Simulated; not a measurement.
# Relaxation of Ga

Aim: in Ga, a database structure at a slightly changed volume, relax the atoms in a fixed cell, then read levels, charges and fields where it ends.

All numbers below are computed with an electronic-structure code (DFT, r2SCAN, no spin polarisation, plane waves, PAW).

**Experimental background.**

The phase meant is orthorhombic α-Ga, space group $Cmce$, stable at ambient pressure up to melting near $30\,^\circ\mathrm{C}$. All values come from reference works and serve as general checks, not fine tests.

The density of the solid is given as $5.91\ \mathrm{g\,cm^{-3}}$ [9], and the specific gravity at $20\,^\circ\mathrm{C}$ as $5.91$ [10]. The compressibility, $20\times10^{-13}\ \mathrm{cm^2\,dyn^{-1}}$ [11], corresponds to a bulk modulus of $50$ GPa, somewhat below the usual value of about $57$ GPa.

The cohesive energy is $64.8\ \mathrm{kcal\,mol^{-1}}$ [6]. The atomization enthalpy at $298.15$ K, $273.6\ \mathrm{kJ\,mol^{-1}}$ [5], is higher by between $2$ and $3\ \mathrm{kJ\,mol^{-1}}$ and includes thermal terms. The enthalpy of fusion, $80.12\ \mathrm{kJ\,kg^{-1}}$ [8], tests a model of the liquid as much as one of the crystal.

The Debye temperature is $325$ K [3]. The electronic specific heat coefficient is $0.60$ [3] or, for the normal state, $0.596\ \mathrm{mJ\,mol^{-1}\,K^{-2}}$ [7], the same within rounding. The superconducting transition is put at $1.08$ K [2], $1.083$ K [3] and $1.091$ K [4]; other forms of gallium, such as β-Ga and amorphous films, have transitions several kelvin higher.

Nuclear quadrupole resonance at $4.2$ K gives a $^{69}\mathrm{Ga}$ frequency of $11.3122$ MHz [1], a coupling $e^2Qq$ of $22.5$ MHz [1] and an asymmetry parameter of $17.9\,\%$ [1]. For spin $3/2$ the frequency follows from the other two, so these are not three independent tests. A computed field gradient must first be converted with the nuclear quadrupole moment, and only its magnitude compared.

The Ga $3d$ binding energy from X-ray photoemission is $18.5$ eV [12], on an older energy calibration. It is an electron removal energy, which a Kohn–Sham eigenvalue does not strictly represent.

Relative to a static calculation, zero-point motion lowers the cohesive energy by roughly $3\ \mathrm{kJ\,mol^{-1}}$, thermal expansion lowers the room-temperature density by roughly $1\,\%$, and electron–phonon coupling raises the electronic specific heat above its band value.

Sources

[1] a printed reference work, on nuclear quadrupole resonance data for metal compounds
[2] a printed reference work, on disorder dependence of superconducting transition temperatures
[3] a printed reference work, on magnetic transitions and superconducting properties of elements
[4] a printed reference work, on superconducting critical temperatures of elements and compounds
[5] a printed reference work, on atomization energies and heats of formation in teaching
[6] a printed reference work, on crystal bonding, cohesive energies and elasticity of elements
[7] a printed reference work, on thermodynamics and critical parameters of elemental superconductors
[8] a printed reference work, on heat storage materials for electronics cooling
[9] a printed reference work, on physical properties of inorganic compounds, iron to mercury
[10] a printed reference work, on cast iron grades and physical properties of metals
[11] a printed reference work, on pseudopotential theory of cohesion in simple metals
[12] a printed reference work, on photoelectron spectroscopy chemical shifts of metals and oxides

This is context; the session makes no direct comparison.

## 1. The structure

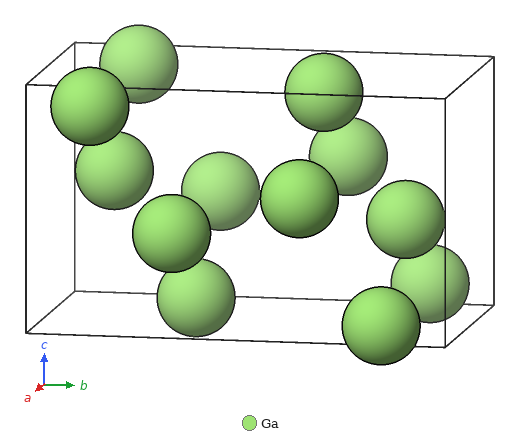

Viewed slightly off an axis; gallium green. The cell drawn here is the conventional one.

It takes space group Cmce (No. 64, orthorhombic). Conventional cell: a = 4.546 Å, b = 7.704 Å, c = 4.552 Å, α = 90.00°, β = 90.00°, γ = 90.00°. Ga (site symmetry m) has 7 Ga at 2.46 to 2.82 Å as nearest neighbours.

Symmetry-reduced, conventional setting; the input below types the cell that was run:

```cif
data_structure
_symmetry_space_group_name_H-M 'Cmce'
_symmetry_Int_Tables_number 64
_cell_length_a 4.5457
_cell_length_b 7.7042
_cell_length_c 4.5518
_cell_angle_alpha 90.000
_cell_angle_beta 90.000
_cell_angle_gamma 90.000
_cell_volume 159.41
loop_
_atom_site_label
_atom_site_type_symbol
_atom_site_symmetry_multiplicity
_atom_site_Wyckoff_symbol
_atom_site_fract_x
_atom_site_fract_y
_atom_site_fract_z
_atom_site_occupancy
Ga1 Ga 8 f 0.00000 0.84750 0.07850 1
```

The first density is read from a saved solution for the starting cell.

## 2. The walk to rest

input.yaml reads:

```yaml
crystal:
  lattice:
    - [-2.27286363, 0.0, 3.85208236]
    - [0.0, -4.55177385, 0.0]
    - [2.27286363, 0.0, 3.85208236]
  atoms:
    - { symbol: Ga, position: [0.1525, 0.9215, 0.1525] }
    - { symbol: Ga, position: [0.6525, 0.5785, 0.6525] }
    - { symbol: Ga, position: [0.8475, 0.0785, 0.8475] }
    - { symbol: Ga, position: [0.3475, 0.4215, 0.3475] }
  symmetry: { tolerance: 0.0003 }
kpoints:
  mp_grid: { grid: [6, 6, 6], shift: [0, 0, 0] }
magnetization:
  spin_polarized: false
scf:
  occupations: { method: fermi_dirac, width: 0.0535 }
  lower_state_search: "off"
hamiltonian:
  pseudopotentials: { kind: paw }
  xc: r2scan
basis:
  ecutwfc: 500
  fft_grid_basis: typed
relax:
  max_steps: 40
  f_tol: 0.03
output:
  forces: true
  stress: true
  eigenvalues: true
  bader: true
  populations: true
  elf: true
  write_potential: true
  volumetric_format: npy
  dos:
    e_range: [-12, 8]
    de: 0.05
    projected: { site_lists: { Ga: [Ga] } }
  write_density: true
checkpoint:
  read: saved_state
```

The run is started by

```console
> dft run input.yaml --threads 2 --pin off --max-ram 2560MiB --backend cpu --events-out ev --progress --plain --runs-dir out
```

The program printed:

```text
Warning: output.stress: scf.convergence.dr2_threshold = 1e-7 eV (the SCF's general default) is looser than the 4e-10 eV advised for a printed stress (1e-10 eV for each atom of the cell: 4). What an SCF threshold leaves in a stress goes as its square root, and in the free energy as the threshold itself, and one threshold admits the most on a small cell: of the crystals measured, under no hybrid functional and no lock of the moments, on runs that ended without the residual-converged pass, on stresses that held no estimate of that error, the worst erred by over 100 MPa in a component at 1e-7 eV an atom and by under 5 at 1e-10. Every solve of this run answers to scf.convergence.dr2_threshold, and the tensor of one is reported: a single SCF on the reported geometry and on this run's grids (its basis.xc_grid and basis.ecutrho_ratio typed), with scf.convergence.dr2_threshold at 4e-10 eV or tighter, prints it and tightens no other solve. Else set scf.convergence.dr2_threshold to 4e-10 eV or tighter. The threshold is an SCF's pass mark: one that does not reach it within its budget of iterations ends unconverged, or closes short of it on a stop that the run arms, and scf.convergence.dr2_threshold's page says what that costs each kind of run
Warning: RAYON_NUM_THREADS=2 ignored (pool sized by the plan → 2); use --threads N
Engine: dft, aarch64-unknown-linux-gnu
Pseudopotentials: kind: paw
Pseudopotential: Ga, paw, valence charge 13, recommended cutoff 500 eV (meta_gga), Ga.paw
Functional definition: r2SCAN
  parameter k0 = 0.174
  parameter k1 = 0.065
  parameter a1 = 4.9479
  exchange = r2scan_x(k0 = k0, k1 = k1, a1 = a1)
  correlation = r2scan_c
Crystal: 4 atoms, lattice volume = 79.704 Å³
Basis set: ecut = 500 eV, 2031 PW (Γ), exchange–correlation on 144×144×144 points (64 copies of the dense FFT grid, shifted against one another)
Bands: 32, of which v1, the nominal top of the filled ones, is band 26 counted from 1 (25 counted from 0)
Symmetry: 8 space group operations
Space group: Cmce (ITA 64), of the structure as read, at distance tolerance 1.3e-3 Å
k-points: 52 of 216
Non-local potential: Ga, projectors of the file, l = 0: 2, l = 1: 2, l = 2: 3, l = 3: 1
PAW form: soft (Blöchl's): semilocal exchange-correlation on the pseudo side does not see the compensation charge
PAW frozen core: Ga, regenerated for the run's functional (the file was generated under x = pbe(κ = 0.804, μ = 0.2195149727645171), c = pbe(β = 0.06672455060314922))
PAW one-centre angular grid: Ga, 590 points (default); XC on 160 Gauss nodes
Initial density: read from a saved state, or passed on in memory by an earlier SCF of this step, an earlier step, the calling program or the single point that the run made first
Initial wavefunctions: pseudopotential atomic-orbital guess
Functional: x = r2scan, c = r2scan; τ floored in thin density (d = 2e-4 eV/Å³)
iter 1 solved again at ethr=5.43e-7 eV; its pass at ethr=3.10e-3 eV (dr2=2.82e-4 eV) is discarded
SCF iter   1: F=-15161.028703 eV  HF=-15161.027169 eV  |F-HF|=1.53e-3  |Δ(HF+E_count)|=         —  Δρ=1.30e-3  dr2=2.41e-4  dr2_τ=3.45e-5  ethr=5.43e-7  ⟨swp⟩=2.3  Hψ=10020  notcnv=0
preconditioner: auto → Kerker (q_TF=auto, 2.541 Å⁻¹)  [metal: Δε(μ)=0.162 eV  Ē_g=16.740 eV  σ=0.053 eV  W_gap=0.46  n_scr=20 (ndim 8)  ℏωp=30.0 eV  f_vac=0.006  D(μ)=0.38/eV (n_scr^D=0)]
SCF iter   2: F=-15161.028755 eV  HF=-15161.028384 eV  |F-HF|=3.71e-4  |Δ(HF+E_count)|=   1.22e-3  Δρ=7.21e-4  dr2=9.10e-5  dr2_τ=9.63e-6  ethr=4.63e-7  ⟨swp⟩=2.0  Hψ=2189  notcnv=0
SCF iter   3: F=-15161.028773 eV  HF=-15161.028774 eV  |F-HF|=1.58e-6  |Δ(HF+E_count)|=   3.90e-4  Δρ=7.02e-5  dr2=3.61e-6  dr2_τ=6.32e-8  ethr=1.75e-7  ⟨swp⟩=2.9  Hψ=3037  notcnv=0
SCF iter   4: F=-15161.028775 eV  HF=-15161.028775 eV  |F-HF|=6.62e-7  |Δ(HF+E_count)|=   2.76e-7  Δρ=4.33e-5  dr2=9.59e-7  dr2_τ=2.54e-8  ethr=6.94e-9  ⟨swp⟩=2.0  Hψ=3021  notcnv=0
SCF iter   5: F=-15161.028776 eV  HF=-15161.028776 eV  |F-HF|=1.33e-7  |Δ(HF+E_count)|=   7.83e-7  Δρ=1.14e-5  dr2=1.26e-7  dr2_τ=4.71e-9  ethr=1.84e-9  ⟨swp⟩=2.0  Hψ=2995  notcnv=0
SCF iter   6: F=-15161.028776 eV  HF=-15161.028776 eV  |F-HF|=6.04e-9  |Δ(HF+E_count)|=   1.58e-7  Δρ=3.17e-6  dr2=1.18e-8  dr2_τ=8.87e-11  ethr=1.92e-10  ⟨swp⟩=8.8  Hψ=11144  notcnv=0
SCF 1 converged in 6 iterations: F = -15161.028776 eV  dr2 = 1.18e-8
relax step   1: F+E_penalty+E_count = -15161.02877570 eV  Δ(F+E_penalty+E_count) = +0.000e0 eV  max|allowed force component| = 4.484e-1 eV/Å  Δτ_max = 0.0000 Å  (6 SCF iters, accepted)
[... 10 lines left out ...]
relax step   2: F+E_penalty+E_count = -15161.05760034 eV  Δ(F+E_penalty+E_count) = -2.882e-2 eV  max|allowed force component| = 5.852e-2 eV/Å  Δτ_max = 0.0273 Å  (5 SCF iters, dr2 threshold 1.26e-5 eV, accepted)
[... 9 lines left out ...]
relax step   3: F+E_penalty+E_count = -15161.05959149 eV  Δ(F+E_penalty+E_count) = -1.991e-3 eV  max|allowed force component| = 1.708e-2 eV/Å  Δτ_max = 0.0121 Å  (7 SCF iters, accepted)
iter 1 solved again at ethr=2.19e-11 eV; its pass at ethr=3.10e-3 eV (dr2=1.14e-8 eV) is discarded
SCF iter   1: F=-15161.059591 eV  HF=-15161.059591 eV  |F-HF|=1.22e-9  |Δ(HF+E_count)|=         —  Δρ=3.05e-6  dr2=1.13e-8  dr2_τ=4.93e-11  ethr=2.19e-11  ⟨swp⟩=1.0  Hψ=6412  notcnv=0
preconditioner: auto → Kerker (q_TF=auto, 2.541 Å⁻¹)  [metal: Δε(μ)=0.089 eV  Ē_g=16.753 eV  σ=0.053 eV  W_gap=0.35  n_scr=20 (ndim 8)  ℏωp=30.0 eV  f_vac=0.009  D(μ)=0.33/eV (n_scr^D=0)]
SCF iter   2: F=-15161.059591 eV  HF=-15161.059591 eV  |F-HF|=1.18e-9  |Δ(HF+E_count)|=  9.53e-10  Δρ=2.19e-6  dr2=5.99e-9  dr2_τ=2.36e-11  ethr=2.18e-11  ⟨swp⟩=6.2  Hψ=8677  notcnv=0
SCF 4 converged in 2 iterations: F = -15161.059591 eV  dr2 = 5.99e-9
SCF converged after 2 iterations
Free energy (F): -15161.059591 eV
Harris-Foulkes:  -15161.059591 eV  (|F-HF|=1.18e-9)
Internal energy: -15161.055837 eV  (E = F + TS)
E sigma→0 (E₀):  -15161.057714 eV
Entropy (-TS):   -0.003754 eV (-0.939 meV/atom)
Fermi energy:    8.715343 eV
--- Per-component energies (eV) ---
  E_band       = -218.895939
  E_kinetic    = 458.128847
  E_local      = -7653.043456  (includes V_loc(G=0)·N_el)
  E_nonlocal   = 1699.136266
  E_hartree    = 3592.484826
  E_xc         = -249.400322
  E_vxc        = -238.442409  (∫ρ·V_xc dr)
  E_paw        = -8005.548844  (= ΣΔE_a)
  E_vpaw       = -1682.666512  (= ΣTr[D̂ρ^β])
  E_aug_tail   = -0.000168  (compensation charges beyond the density's cutoff)
  E_vtau       = 13.022163  (kinetic-family band-sum trace: ∫τ·v_τ [+ j·A + Jᵃ·Aᵃ] dr)
  E_ewald      = -5000.200707
  E_core_change = -2.612279  (= ΣΔE_core)
  E_smearing   = -0.003754  (= −TS)
  E_closure    = -0.000000  (closes the sum)
  Σ components = -15161.059591   (vs F -15161.059591, Δ=0.00e0)
--- Forces (eV/Å), atoms counted from 1 ---
  atom   1  Ga    -0.00000000     0.01708044    -0.00730383
  atom   2  Ga    -0.00000000    -0.01708044    -0.00730383
  atom   3  Ga    -0.00000000    -0.01708044     0.00730383
  atom   4  Ga    -0.00000000     0.01708044     0.00730383
  max |Σ_I F_I| component: 9.71e-17 eV/Å
--- Stress (GPa, compression-positive) ---
       -2.608647       0.000000       0.000000
        0.000000      -1.405855      -0.000000
        0.000000      -0.000000      -2.500165
  P = ⅓ Tr σ = -2.1716 GPa (-21.716 kbar)
--- Band table (eV; the first three rows and the last of 52) ---
  k-point 0: bands = ["-6.9158", "-6.9092", "-6.8742", "-6.8592", "-6.8404", "-6.8201", "-6.7523", "-6.7063", "-6.6814", "-6.6575", "-6.6559", "-6.6465", "-6.6316", "-6.5968", "-6.5762", "-6.5267", "-6.4708", "-6.4631", "-6.4382", "-6.3517", "-2.7257", "4.3354", "4.8232", "6.8525", "6.9582", "7.8955", "9.6614", "9.8425", "9.8551", "14.0516", "14.3120", "15.5675"]
[... 3 lines left out ...]
--- Relaxed structure (3 steps of the walk, 3 accepted, 0 SCFs on fresh bases) ---
  F+E_penalty+E_count = -15161.05959149 eV   max|allowed force component| = 1.708e-2 eV/Å
  atoms:
    - { symbol: Ga, position: [0.15579572626383317, 0.915507013493733, 0.15579572626383317] }
    - { symbol: Ga, position: [0.6557957262638331, 0.5844929865062667, 0.6557957262638331] }
    - { symbol: Ga, position: [0.8442042737361667, 0.0844929865062668, 0.8442042737361667] }
    - { symbol: Ga, position: [0.3442042737361668, 0.41550701349373304, 0.3442042737361668] }
--- Löwdin populations: 4 sites ---
  site symbol       q [e]
     0     Ga     12.9804
     1     Ga     12.9804
     2     Ga     12.9804
     3     Ga     12.9804
  spilling = 0.001511 (of n_electrons = 52.000000)
--- Bader charges: 4 sites ---
  site symbol  charge [e]  shift [e]
     0     Ga      0.0000     0.0000
     1     Ga      0.0000     0.0000
     2     Ga      0.0000     0.0000
     3     Ga      0.0000     0.0000
  estimated error of the sums over rays = 2.1e-4 e
```

It took 1.8 min on 2 threads of Arm Neoverse N1, shared host; peak memory 0.69 GiB.

The steps of the relaxation:

```tsv
step	energy from step 1 (eV/cell)	largest force component (eV/Å)
1	0.0000	0.4484
2	-0.0288	0.0585
3	-0.0308	0.0171
```

Step 1 is the start.

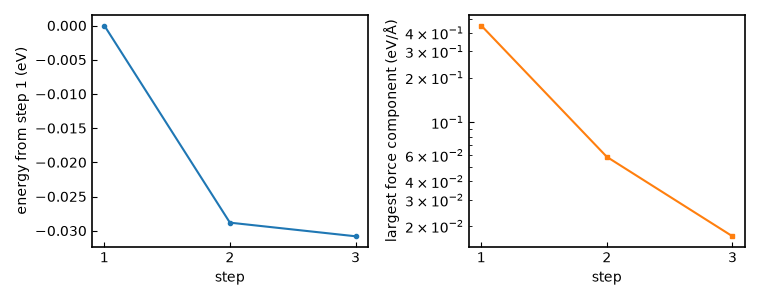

Energy and largest force along the relaxation.

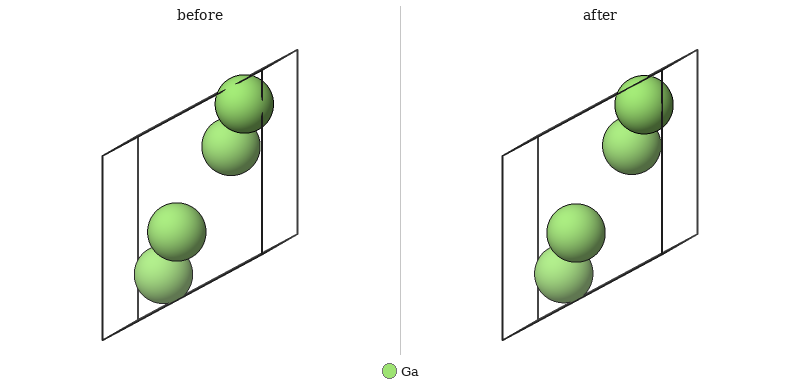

The structure before (left) and after (right), drawn at the same scale. Each atom of the cell is drawn once.

The largest move, 0.04 Å, is shared by several atoms, Ga3 among them.

## 3. Density of states

Counts of states in windows (eV from the Fermi level; tetrahedra), total and projected:

```tsv
from	to	total	Ga s	Ga p
-8.0	-7.0	1.16	0.61	0.52
-7.0	-6.0	0.73	0.37	0.35
-6.0	-5.0	1.29	0.62	0.65
-5.0	-4.0	1.05	0.50	0.54
-4.0	-3.0	1.09	0.40	0.67
-3.0	-2.0	1.37	0.27	1.08
-2.0	-1.0	2.05	0.23	1.80
-1.0	0.0	1.11	0.13	0.97
0.0	1.0	0.81	0.21	0.57
1.0	2.0	2.08	0.64	1.36
2.0	3.0	1.42	0.36	0.98
```

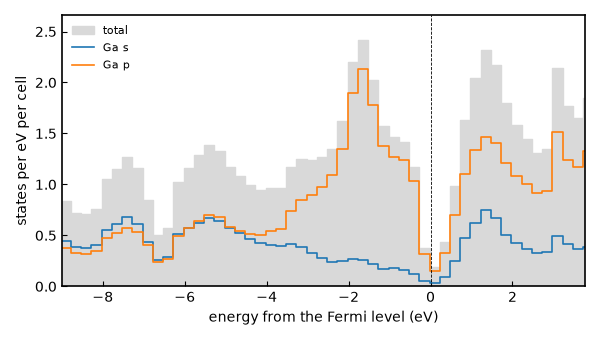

Total and projected density of states, in bins of 0.25 eV.

## 4. How the electrons are shared

Gathered by element (positive charge: electrons given up): Löwdin charges also hold the electrons that the projection spills.

```tsv
element	atoms	Bader charge (e)	Bader volume (Å³)	Löwdin charge (e)
Ga	4	0.00	19.9	+0.02
```

## 5. Real-space fields

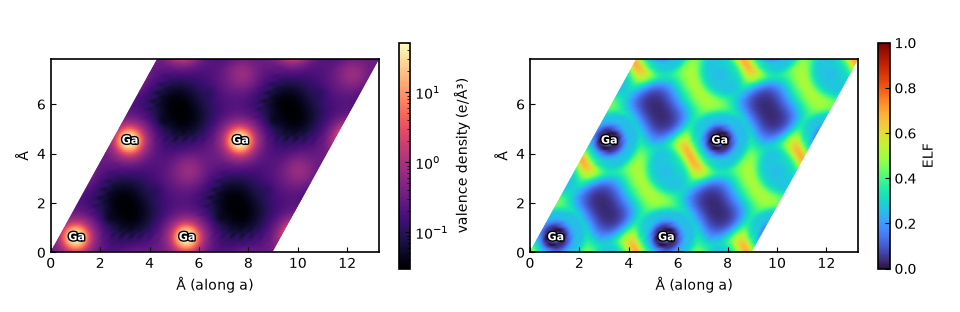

Valence density (left, log scale) and ELF (right) in the plane spanned by a and c at height 0.916 along b (axes of the input's cell); atoms within 0.2 Å are lettered, 2×2 cells. These are the smooth PAW fields, not the true ones near the nuclei.

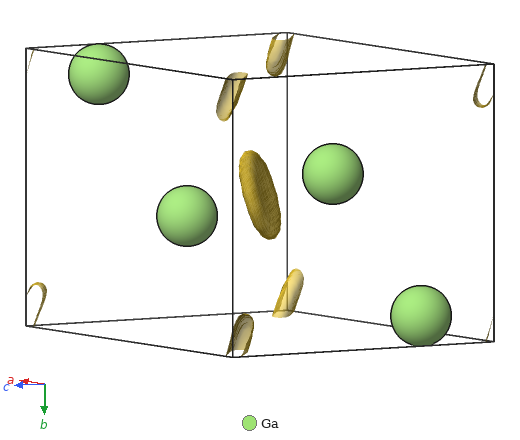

Surface of ELF = 0.61 in one cell.

At the density minimum on some short contacts:

```tsv
contact	length (Å)	minimum at (fraction)	density (e/Å³)	ELF
Ga1–Ga3	2.521	0.50	0.388	0.69
```

## 6. Outcome

| quantity | value |
| --- | --- |
| moves | 2 |
| energy gained | 7.7 meV/atom |
| largest move | 0.04 Å (Ga) |
| space group (0.01 Å), before / after | Cmce / Cmce |
| pressure left in the fixed cell | -2.2 GPa |
| character | metal |
| density of states, mean within 0.25 eV of the Fermi level | 0.28 per eV per cell |

In words: In the fixed cell the largest move of an atom is 0.04 Å; the energy fell by 7.7 meV per atom. The fixed cell still holds a mean pressure of -2.2 GPa, so it would shrink if let free. With 8 symmetry operations imposed, the end may be a saddle point towards distortions that break them. Bands cross the Fermi level: a metal; within 0.25 eV of the Fermi level the density of states averages 0.28 per eV per cell, mostly Ga p (79 %) and Ga s (18 %).

Limits of this run: the SCF threshold is loose for a stress.
